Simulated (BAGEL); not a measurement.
**C2H6O2S (SMILES CS(C)(=O)=O): levels of theory compared**

Wanted: a comparison of 3 runs (B3LYP/6-31G*, PBE0/6-31G*, RI-MP2/6-31G*) of C2H6O2S. 

Program for the calculation: BAGEL 1.2.2.

4 further runs of the same task are left out: 2 that didn't finish, 2 set aside as unsound or not needed. Runs told in other sessions of the task aren't counted.

**What is known from experiment.**

The geometry of gaseous dimethyl sulfone, CH₃SO₂CH₃, is given in a reference work from two techniques, gas electron diffraction (ra structure) and microwave spectroscopy (r0 structure). The S=O bond length is 1.435 ± 0.003 Å by diffraction and 1.431 ± 0.007 Å by microwave spectroscopy [1]. For the S–C bond the corresponding values are 1.771 ± 0.004 Å and 1.777 ± 0.010 Å [1]. The C–S–C angle is 102.6 ± 0.9° in the ra structure and 103.3 ± 0.5° in the r0 structure, while the O=S=O angle is 119.7 ± 1.1° and 121.0 ± 0.7°, respectively [1]. In all four cases the two results agree within their combined uncertainties. They are nevertheless different quantities: ra is an average over the thermal vibrations of the molecule, whereas r0 is fitted to rotational constants of the vibrational ground state, here with an assumed geometry of the methyl groups, so small differences between them are expected even without experimental error. Diffraction also gives a C–H length of 1.114 ± 0.003 Å and an S–C–H angle of 108.5 ± 0.8° [1]. Vibrational averaging, mainly through the anharmonicity of the C–H stretch, makes this C–H length longer than the equilibrium distance of a static calculation by roughly 0.02 Å, several times the quoted uncertainty.

The standard enthalpy of formation of the gas from the elements is listed in two reference works, as −371.1 kJ/mol [2] and −372.8 kJ/mol [3]. The two entries differ by 1.7 kJ/mol, and as compiled values they are better suited to a general check of a computed formation enthalpy than to a fine test. The total electric dipole moment of the gaseous molecule is 4.49 D, also a reference-work value [4].

Sources

[1] a printed reference work, on gas-phase molecular structures of small organic molecules
[2] a printed reference work, on thermodynamic data of sulfur compounds
[3] a printed reference work, on standard thermodynamic properties of inorganic substances
[4] a printed reference work, on electric dipole moments of carbon-containing molecules

This is context; the session makes no direct comparison.

## 1. The system as given

The species is C2H6O2S (11 atoms), meant as a singlet with charge 0. SMILES: `CS(C)(=O)=O`. Geometry: relaxed at PBE0-D4/def2-TZVP.

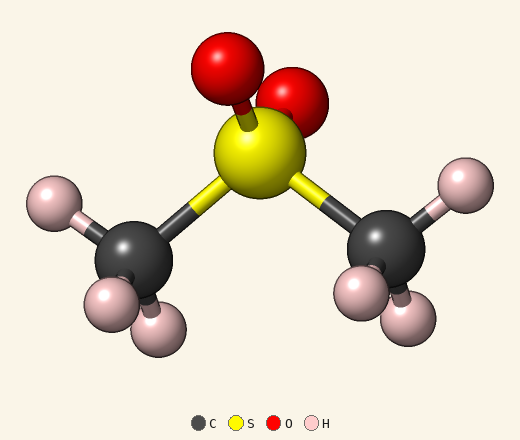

The structure, seen from a chosen angle (carbon dark grey, sulfur yellow, oxygen red, hydrogen pink).

## 2. The energy at B3LYP/6-31G(d) (density fitting with cc-pvqz-jkfit, spherical functions) (run 1)

input.json reads:

```json
{ "bagel" : [

{
  "title" : "molecule",
  "basis" : "6-31gs.json",
  "df_basis" : "cc-pvqz-jkfit",
  "angstrom" : "true",
  "geometry" : [
    { "atom" : "C", "xyz" : [   -1.395080,    0.218240,    0.226770 ] },
    { "atom" : "S", "xyz" : [    0.130930,    0.378630,   -0.657560 ] },
    { "atom" : "C", "xyz" : [    1.285050,   -0.536410,    0.325900 ] },
    { "atom" : "O", "xyz" : [   -0.013600,   -0.299900,   -1.915670 ] },
    { "atom" : "O", "xyz" : [    0.519040,    1.761480,   -0.622830 ] },
    { "atom" : "H", "xyz" : [   -1.292500,    0.658370,    1.217690 ] },
    { "atom" : "H", "xyz" : [   -1.678920,   -0.831870,    0.280330 ] },
    { "atom" : "H", "xyz" : [   -2.130180,    0.774970,   -0.355220 ] },
    { "atom" : "H", "xyz" : [    1.361640,   -0.086370,    1.314720 ] },
    { "atom" : "H", "xyz" : [    2.239660,   -0.458440,   -0.195310 ] },
    { "atom" : "H", "xyz" : [    0.973950,   -1.578680,    0.381180 ] }
  ]
},
{ "title" : "ks", "xc_func" : "b3lyp" },
{ "title" : "print", "file" : "orbitals.molden", "orbitals" : "true" }

]}
```

The basis set 6-31G* is read from a file made from the Basis Set Exchange's data (not shown).

On the command line:

```
$ BAGEL_NUM_THREADS=1 BAGEL input.json > input.out
```

Output:

```text
* using 1 threads per process

  ===============================================================
  ===============================================================

  *** Geometry ***

  { "atom" : "C", "xyz" : [     -2.636319,      0.412414,      0.428533 ] },
  { "atom" : "S", "xyz" : [      0.247422,      0.715507,     -1.242608 ] },
  { "atom" : "C", "xyz" : [      2.428393,     -1.013668,      0.615862 ] },
  { "atom" : "O", "xyz" : [     -0.025700,     -0.566729,     -3.620092 ] },
  { "atom" : "O", "xyz" : [      0.980843,      3.328715,     -1.176978 ] },
  { "atom" : "H", "xyz" : [     -2.442471,      1.244139,      2.301101 ] },
  { "atom" : "H", "xyz" : [     -3.172699,     -1.572006,      0.529747 ] },
  { "atom" : "H", "xyz" : [     -4.025457,      1.464481,     -0.671269 ] },
  { "atom" : "H", "xyz" : [      2.573127,     -0.163216,      2.484461 ] },
  { "atom" : "H", "xyz" : [      4.232344,     -0.866326,     -0.369082 ] },
  { "atom" : "H", "xyz" : [      1.840499,     -2.983273,      0.720326 ] },

  Number of auxiliary basis functions:      878

  Since a DF basis is specified, we compute 2- and 3-index integrals:
    o Being stored without compression. Storage requirement is 0.052 GB

  Number of basis functions:       86
  Number of electrons      :       50

    * METHOD: MOLECULE                             1.10

  *** Kohn-Sham DFT ***

    * Removing 23190 points whose weight is below 1.00e-10
    * Grid points: 140776

  === Nuclear Repulsion ===
   276.1421133428

       - DIIS with orbital gradients will be used.

  === KS iteration (b3lyp / 6-31gs.json) ===
      0       -559.57990159          0.11431832           0.74
      1       -444.32469043          0.20097306           0.68
      2       -563.46117416          0.12513493           0.68
      3       -591.63045403          0.14688752           0.67
      4       -613.15682075          0.14020819           0.67
      5       -592.27211559          0.14453634           0.68
[... 17 lines of this table left out ...]
     23       -628.39017756          0.00000002           0.67
     24       -628.39017756          0.00000001           0.69
    * SCF iteration converged.

    * Permanent dipole moment:
           (    0.300104,     0.867727,    -1.507175) a.u.

    * METHOD: KS                                  18.17

    * METHOD: PRINT                                0.02

  ===============================================================
```

It took 20 s on 1 thread of Arm Neoverse V1, shared host; peak memory 0.6 GiB.

## 3. The energy at PBE0/6-31G(d) (density fitting with cc-pvqz-jkfit, spherical functions) (run 2)

job.json reads:

```json
{ "bagel": [

{
  "title": "molecule",
  "basis": "6-31gs.json",
  "df_basis": "cc-pvqz-jkfit",
  "angstrom": true,
  "geometry": [
    { "atom": "C", "xyz": [      -1.395080,       0.218240,       0.226770 ] },
    { "atom": "S", "xyz": [       0.130930,       0.378630,      -0.657560 ] },
    { "atom": "C", "xyz": [       1.285050,      -0.536410,       0.325900 ] },
    { "atom": "O", "xyz": [      -0.013600,      -0.299900,      -1.915670 ] },
    { "atom": "O", "xyz": [       0.519040,       1.761480,      -0.622830 ] },
    { "atom": "H", "xyz": [      -1.292500,       0.658370,       1.217690 ] },
    { "atom": "H", "xyz": [      -1.678920,      -0.831870,       0.280330 ] },
    { "atom": "H", "xyz": [      -2.130180,       0.774970,      -0.355220 ] },
    { "atom": "H", "xyz": [       1.361640,      -0.086370,       1.314720 ] },
    { "atom": "H", "xyz": [       2.239660,      -0.458440,      -0.195310 ] },
    { "atom": "H", "xyz": [       0.973950,      -1.578680,       0.381180 ] }
  ]
},

{
  "title": "ks",
  "xc_func": "pbe0"
},

{
  "title": "print",
  "file": "orbitals.molden",
  "orbitals": true
}

]}
```

The basis set 6-31G* is read from a file made from the Basis Set Exchange's data (not shown).

On the command line:

```
$ BAGEL_NUM_THREADS=1 BAGEL job.json > job.out
```

Output:

```text
* using 1 threads per process

  ===============================================================
  ===============================================================

  *** Geometry ***

  { "atom" : "C", "xyz" : [     -2.636319,      0.412414,      0.428533 ] },
  { "atom" : "S", "xyz" : [      0.247422,      0.715507,     -1.242608 ] },
  { "atom" : "C", "xyz" : [      2.428393,     -1.013668,      0.615862 ] },
  { "atom" : "O", "xyz" : [     -0.025700,     -0.566729,     -3.620092 ] },
  { "atom" : "O", "xyz" : [      0.980843,      3.328715,     -1.176978 ] },
  { "atom" : "H", "xyz" : [     -2.442471,      1.244139,      2.301101 ] },
  { "atom" : "H", "xyz" : [     -3.172699,     -1.572006,      0.529747 ] },
  { "atom" : "H", "xyz" : [     -4.025457,      1.464481,     -0.671269 ] },
  { "atom" : "H", "xyz" : [      2.573127,     -0.163216,      2.484461 ] },
  { "atom" : "H", "xyz" : [      4.232344,     -0.866326,     -0.369082 ] },
  { "atom" : "H", "xyz" : [      1.840499,     -2.983273,      0.720326 ] },

  Number of auxiliary basis functions:      878

  Since a DF basis is specified, we compute 2- and 3-index integrals:
    o Being stored without compression. Storage requirement is 0.052 GB

  Number of basis functions:       86
  Number of electrons      :       50

    * METHOD: MOLECULE                             1.10

  *** Kohn-Sham DFT ***

    * Removing 23190 points whose weight is below 1.00e-10
    * Grid points: 140776

  === Nuclear Repulsion ===
   276.1421133428

       - DIIS with orbital gradients will be used.

  === KS iteration (pbe0 / 6-31gs.json) ===
      0       -559.28522397          0.11416732           0.74
      1       -444.51816506          0.20193547           0.71
      2       -563.42426898          0.12559466           0.72
      3       -591.58011695          0.14659835           0.67
      4       -614.40011025          0.13261431           0.69
      5       -592.11529545          0.14463954           0.71
[... 18 lines of this table left out ...]
     24       -627.98861333          0.00000001           0.68
     25       -627.98861333          0.00000000           0.68
    * SCF iteration converged.

    * Permanent dipole moment:
           (    0.301039,     0.870444,    -1.511905) a.u.

    * METHOD: KS                                  18.69

    * METHOD: PRINT                                0.02

  ===============================================================
```

Wall time 20 s (1 thread of Arm Neoverse V1, shared host); peak memory 0.6 GiB.

## 4. The energy at RI-MP2/6-31G(d) (density fitting with cc-pvqz-jkfit, spherical functions) (run 3)

Edit input.json of step 2 so:

```diff
@@ -21,4 +21,9 @@
 },
-{ "title" : "ks", "xc_func" : "b3lyp" },
-{ "title" : "print", "file" : "orbitals.molden", "orbitals" : "true" }
+{
+  "title" : "hf"
+},
+{
+  "title" : "mp2",
+  "ncore" : 9
+}
```

The basis set 6-31G* is read from a file made from the Basis Set Exchange's data (not shown).

On the command line:

```
$ BAGEL_NUM_THREADS=1 BAGEL input.json > input.out
```

Output:

```text
* using 1 threads per process

  ===============================================================
  ===============================================================

  *** Geometry ***

  { "atom" : "C", "xyz" : [     -2.636319,      0.412414,      0.428533 ] },
  { "atom" : "S", "xyz" : [      0.247422,      0.715507,     -1.242608 ] },
  { "atom" : "C", "xyz" : [      2.428393,     -1.013668,      0.615862 ] },
[... 7 lines of this table left out ...]
  { "atom" : "H", "xyz" : [      1.840499,     -2.983273,      0.720326 ] },

  Number of auxiliary basis functions:      878

  Since a DF basis is specified, we compute 2- and 3-index integrals:
    o Being stored without compression. Storage requirement is 0.052 GB

  Number of basis functions:       86
  Number of electrons      :       50

    * METHOD: MOLECULE                             1.09

  *** RHF ***

  === Nuclear Repulsion ===
   276.1421133428

      * DIIS with orbital gradients will be used.

  === RHF iteration (6-31gs.json) ===
      0       -626.03631762          0.02393843           0.21
      1       -626.22484837          0.01749045           0.21
      2       -626.38565073          0.00182849           0.20
[... 9 lines of this table left out ...]
     12       -626.38810576          0.00000000           0.21
    * SCF iteration converged.

    * Permanent dipole moment:
           (    0.340030,     0.983201,    -1.707742) a.u.

    * METHOD: HF                                   3.07

  *** RHF ***

  === Nuclear Repulsion ===
   276.1421133428

      * DIIS with orbital gradients will be used.

  === RHF iteration (6-31gs.json) ===
      0       -626.38810576          0.00000000           0.21
    * SCF iteration converged.

    * Permanent dipole moment:
           (    0.340030,     0.983201,    -1.707742) a.u.

  === DF-MP2 calculation ===

    * freezing 9 orbitals
    * 3-index integral transformation done
    * assembly done

      MP2 correlation energy:   -0.7518613523      0.14

      MP2 total energy:       -627.1399671159

    * METHOD: MP2                                  0.59

  ===============================================================
```

Wall time 5.1 s (1 thread of Arm Neoverse V1, shared host); peak memory 0.2 GiB.

## 5. The series

```csv
run,level,frozen core orbitals,energy (Eh),dipole moment (D),HOMO energy (eV),LUMO energy (eV),wall time
1,"B3LYP/6-31G* (density fitting with cc-pvqz-jkfit, spherical functions)",–,-628.390178,4.49,-7.95,1.72,20 s
2,"PBE0/6-31G* (density fitting with cc-pvqz-jkfit, spherical functions)",–,-627.988613,4.50,-8.25,2.02,20 s
3,"RI-MP2/6-31G* (density fitting with cc-pvqz-jkfit, spherical functions)",9,-627.139967,–,–,–,5.1 s
```

## 6. Outcome

```
                                          quantity          value
                               run 3: total energy  -627.13997 Eh
run 3: correlation energy (9 core orbitals frozen)     -751.9 mEh
```

Totals of different functionals can't be ranked against each other. All runs together took 45 s, the longest 20 s.
